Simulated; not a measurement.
# triplet SiCl2: levels of theory compared

Wanted: a comparison of 6 runs (UHF/cc-pVTZ, UB3LYP/6-31G*, U-wB97M-V/cc-pVTZ, UHSE06/cc-pVTZ, UCCSD/cc-pVTZ, UCCSD(T)/cc-pVTZ) of triplet SiCl2. 

Program for the calculation: unnamed code.

37 further runs of the same task are left out: 1 that didn't finish, 36 set aside as unsound or not needed.

**What is known from experiment.**

Dichlorosilylene is a bent triatomic molecule with a singlet ground state, ¹A₁. The properties below are for the gas and are quoted from reference works.

Spectroscopy gives a ground-state Si–Cl bond length r₀ of 2.068 Å and a Cl–Si–Cl angle of 101.5° [4]. The r₀ length includes zero-point motion and should exceed the equilibrium length of a static calculation by a few thousandths of an ångström. The symmetric stretch ν₁ lies at 521.6 cm⁻¹ and the bend ν₂ at 200.6 cm⁻¹ [4].

The origin T₀₀ of the transition from the ground state to the excited ¹B₁ state is at 30013.5 cm⁻¹ [4], about 3.7 eV. In the excited state the bond shortens to 2.032 Å and the angle opens to 123.4° [4]. Because the angle changes by 21.9°, a vertical excitation energy calculated at the ground-state geometry lies above T₀₀; the closer counterpart is the energy difference between the two relaxed states, corrected for their zero-point energies. Laser-induced fluorescence detects the molecule in silicon chloride or chlorine plasmas with excitation at 320 nm [5]. That photon energy is about 0.15 eV above the origin, so the wavelength does not mark the origin itself.

For the standard enthalpy of formation of the gas, one compilation lists −171 ± 3 kJ/mol from mass spectrometry, −167 kJ/mol from tensimetric work and −163 ± 2 kJ/mol from flow, static and equilibrium measurements [1]. Other compiled values are −169 ± 3 kJ/mol at 298 K [3] and −165.64 kJ/mol [2]. These values span 8 kJ/mol, and the stated error ranges of the two extremes do not overlap. They can expose a gross error in a calculated enthalpy but are not a fine test.

Sources

[1] a printed reference work, on structures and heats of formation of silylenes
[2] a printed reference work, on thermochemical and exergy tables of inorganic chemicals
[3] a printed reference work, on enthalpies of formation of free radicals
[4] a printed reference work, on spectroscopy of triatomic heavy carbene analogs
[5] a printed reference work, on laser-induced fluorescence detection of plasma species

This is context; the session makes no direct comparison.

### Step 1. The molecule

SiCl2: 3 atoms, total charge 0, spin state triplet. SMILES of the parent species: `Cl[Si]Cl`. The shape is that of a PBE0-D4/def2-TZVP optimisation. That shape belongs to the parent species and isn't relaxed for this state.

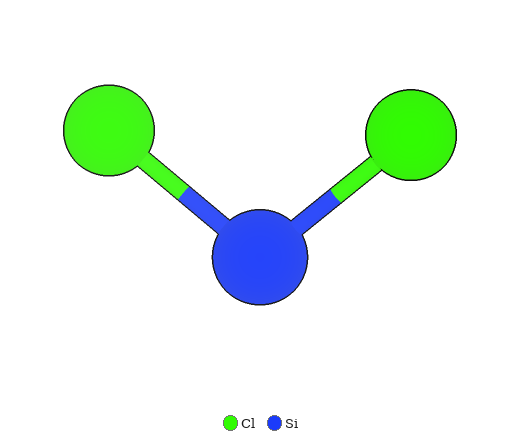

Viewed from a chosen angle; chlorine green, silicon blue.

### Step 2. The energy at UHF/cc-pVTZ (run 1)

Contents of input.yaml:

```yaml
basis:
  gaussian:
    orbitals: cc-pVTZ
crystal:
  periodic: [false, false, false]
  atoms:
    - symbol: Cl
      position_ang: [0.293800, 1.603800, 0.338000]
    - symbol: Si
      position_ang: [-0.770100, -0.010400, -0.422000]
    - symbol: Cl
      position_ang: [0.476300, -1.593400, 0.084000]
accuracy: high
output: {orbitals: {seedname: orbitals}}
magnetization:
  spin_polarized: true
  initial_magnetization: 2
hamiltonian:
  xc: hf
```

On the command line:

```sh
dft run input.yaml --threads 1 --pin off --max-ram 3480MiB --events-out events.jsonl --progress --plain --runs-dir runs
```

Standard output:

```text
Warning: RAYON_NUM_THREADS=1 ignored (pool sized by the plan → 1); use --threads N
Functional definition: HF
  name "HF"
  exchange = exact_x
  correlation = 0
1569 factors; integrals over basis functions are off by at most 3.2e-9 eV
mean field evaluation 1: about -32869.3219 eV, gradient 1.1e1 eV
mean field evaluation 2: about -32869.6072 eV, gradient 1.2e1 eV
mean field evaluation 4: about -32871.0296 eV, gradient 2.4e0 eV
mean field evaluation 8: about -32871.1733 eV, gradient 3.9e-1 eV
mean field evaluation 16: about -32871.1792 eV, gradient 1.6e-5 eV
mean field -32871.17919580 eV, -1207.9935545603 hartree, gradient 5.1e-8 eV, S^2 2.006994; 0 other end points of the search recorded, 0 dependent functions left out
reference -32871.17919580 eV, -1207.9935545603 hartree; 25, 23 occupied and 77, 79 virtual orbitals, 1569 factors
Total energy: -32871.17919580 eV, -1207.9935545603 hartree
```

Wall time 4.2 s (1 thread of Arm Neoverse V1, shared host); peak memory 0.32 GiB.

### Step 3. A single-point energy at UB3LYP/6-31G(d) (spherical functions) (run 2)

Contents of run.yaml:

```yaml
crystal:
  periodic: [false, false, false]
  atoms:
    - {symbol: Cl, position_ang: [0.293800, 1.603800, 0.338000]}
    - {symbol: Si, position_ang: [-0.770100, -0.010400, -0.422000]}
    - {symbol: Cl, position_ang: [0.476300, -1.593400, 0.084000]}
basis:
  gaussian: {orbitals: 6-31G_st_-spherical.json}
total_charge: 0
accuracy: high
hamiltonian: {xc: {name: B3LYP}}
magnetization: {spin_polarized: true, initial_magnetization: 2}
output: {orbitals: {seedname: orbitals}}
```

The basis set 6-31G* is read from a file made from the Basis Set Exchange's data (not shown).

On the command line:

```sh
dft run run.yaml --threads 1 --pin off --max-ram 3480MiB --events-out events.jsonl --progress --plain --runs-dir runs
```

Standard output:

```text
Warning: RAYON_NUM_THREADS=1 ignored (pool sized by the plan → 1); use --threads N
Functional definition: B3LYP
  name "B3LYP"
  parameter a0 = 0.2
  parameter ax = 0.72
  parameter ac = 0.81
  exchange = (1 - a0 - ax)*slater_x + ax*b88_x + a0*exact_x
  correlation = (1 - ac)*vwn_rpa_c + ac*lyp_c
1028 factors; integrals over basis functions are off by at most 3.6e-9 eV
mean field evaluation 1: about -32921.1168 eV, gradient 8.5e0 eV
mean field evaluation 2: about -32920.9273 eV, gradient 1.0e1 eV
mean field evaluation 4: about -32921.6322 eV, gradient 4.8e-1 eV
mean field evaluation 8: about -32921.7132 eV, gradient 2.1e-2 eV
mean field evaluation 16: about -32921.7132 eV, gradient 4.0e-5 eV
mean field -32921.71319476 eV, -1209.8506447686 hartree, gradient 6.8e-8 eV, S^2 2.002476; 0 other end points of the search recorded, 0 dependent functions left out
reference -32921.71322616 eV, -1209.8506459225 hartree; 25, 23 occupied and 29, 31 virtual orbitals, 1028 factors
Total energy: -32921.71322616 eV, -1209.8506459225 hartree
```

It took 6.6 s on 1 thread of Arm Neoverse V1, shared host; peak memory 0.21 GiB.

### Step 4. A single-point energy at U-wB97M-V/cc-pVTZ (run 3)

Contents of molecule.yaml:

```yaml
crystal:
  periodic: [false, false, false]
  atoms:
    - symbol: Cl
      position_ang: [0.293800, 1.603800, 0.338000]
    - symbol: Si
      position_ang: [-0.770100, -0.010400, -0.422000]
    - symbol: Cl
      position_ang: [0.476300, -1.593400, 0.084000]
basis:
  gaussian: {orbitals: cc-pVTZ}
magnetization: {spin_polarized: true, initial_magnetization: 2}
hamiltonian: {xc: {name: wB97M-V}}
accuracy: high
output: {orbitals: {seedname: orbitals}}
```

On the command line:

```sh
dft run molecule.yaml --threads 1 --pin off --max-ram 3480MiB --events-out events.jsonl --progress --plain --runs-dir runs
```

Standard output, cut to the lines that bear on the results:

```text
Warning: RAYON_NUM_THREADS=1 ignored (pool sized by the plan → 1); use --threads N
Functional definition: wB97M-V
  name "wB97M-V"
[...]
  gx(w, u) = 1 - cx + cx01*u + cx10*w
  gss(w, u) = css00 + css04*u^4 + css10*w + css20*w^2 + css43*w^4*u^3
  gos(w, u) = cos00 + cos10*w + (cos20 + cos21*u)*w^2 + (cos60 + cos61*u)*w^6
[...]
      + integral(e_c_pw_mod_opposite_spin*gos(b97_w_opposite, b97_u_opposite)) + vv10(b, c)
1569 factors; integrals over basis functions are off by at most 3.2e-9 eV
323 factors; integrals over basis functions are off by at most 1.4e-9 eV
[...]
mean field -32921.93116624 eV, -1209.8586550730 hartree, gradient 7.0e-8 eV, S^2 2.002326; 0 other end points of the search recorded, 0 dependent functions left out
reference -32921.93116917 eV, -1209.8586551807 hartree; 25, 23 occupied and 77, 79 virtual orbitals, 1569 factors
Total energy: -32921.93116917 eV, -1209.8586551807 hartree
```

Run time: 89 s. Hardware: 1 thread of Arm Neoverse V1, shared host; peak memory 0.82 GiB.

Runs 4 to 5 aren't shown in full; the table further down has their settings and results.

### Step 5. A single-point energy at UCCSD(T)/cc-pVTZ (run 6)

Contents of job.yaml:

```yaml
crystal:
  periodic: [false, false, false]
  atoms:
    - {symbol: Cl, position_ang: [0.293800, 1.603800, 0.338000]}
    - {symbol: Si, position_ang: [-0.770100, -0.010400, -0.422000]}
    - {symbol: Cl, position_ang: [0.476300, -1.593400, 0.084000]}
basis:
  gaussian:
    orbitals: cc-pVTZ
accuracy: high
correlation:
  method: ccsd_t
  frozen_orbitals: {Cl: 5, Si: 5}
magnetization:
  spin_polarized: true
  initial_magnetization: 2
scf:
  omitted_lower_state_checks: [cluster_reference, increment]
```

On the command line:

```sh
dft run job.yaml --threads 1 --pin off --max-ram 3480MiB --events-out events.jsonl --progress --plain --runs-dir runs
```

Standard output:

```text
Warning: RAYON_NUM_THREADS=1 ignored (pool sized by the plan → 1); use --threads N
[... 12 lines left out ...]
15 core orbitals not correlated: weight in the atoms' cores, before any rotation towards them, 1.000 or more for the frozen orbitals, at most 0.000 for the correlated occupied ones
[... 25 lines left out ...]
Total energy: -32884.86912956 eV, -1208.4966503464 hartree
Checks for a lower state left out: cluster_reference, increment
```

Run time: 28 s. Hardware: 1 thread of Arm Neoverse V1, shared host; peak memory 0.84 GiB.

### Step 6. All runs side by side

| run | level | frozen core orbitals | energy (Eh) | HOMO energy (eV) | ⟨S²⟩ | wall time |
| --- | --- | --- | --- | --- | --- | --- |
| 1 | UHF/cc-pVTZ | – | -1207.993555 | -8.45 | 2.007 | 4.2 s |
| 2 | UB3LYP/6-31G* (spherical functions) | – | -1209.850646 | -5.19 | 2.002 | 6.6 s |
| 3 | U-wB97M-V/cc-pVTZ | – | -1209.858655 | -7.09 | 2.002 | 89 s |
| 4 | UHSE06/cc-pVTZ | – | -1209.483690 | -5.10 | 2.003 | 15 s |
| 5 | UCCSD/cc-pVTZ | 15 | -1208.475000 | – | 2.007 | 21 s |
| 6 | UCCSD(T)/cc-pVTZ | 15 | -1208.496650 | – | 2.007 | 28 s |

### Step 7. Summary of results

| quantity | value |
| --- | --- |
| run 6: total energy | -1208.49665 Eh |
| run 6: correlation energy (15 core orbitals frozen) | -503.1 mEh |
| run 6: (T) correction | -21.65 mEh |
| run 6: ⟨S²⟩ of the reference determinant | 2.007 |
| run 6: T1 diagnostic | 0.017 |

**Reading.** Below the UHF energy at the same shape and in the same basis (cc-pVTZ): UCCSD -481.4 mEh; UCCSD(T) -503.1 mEh. Totals of different functionals can't be ranked against each other. All runs together took 2.7 min, the longest 89 s.
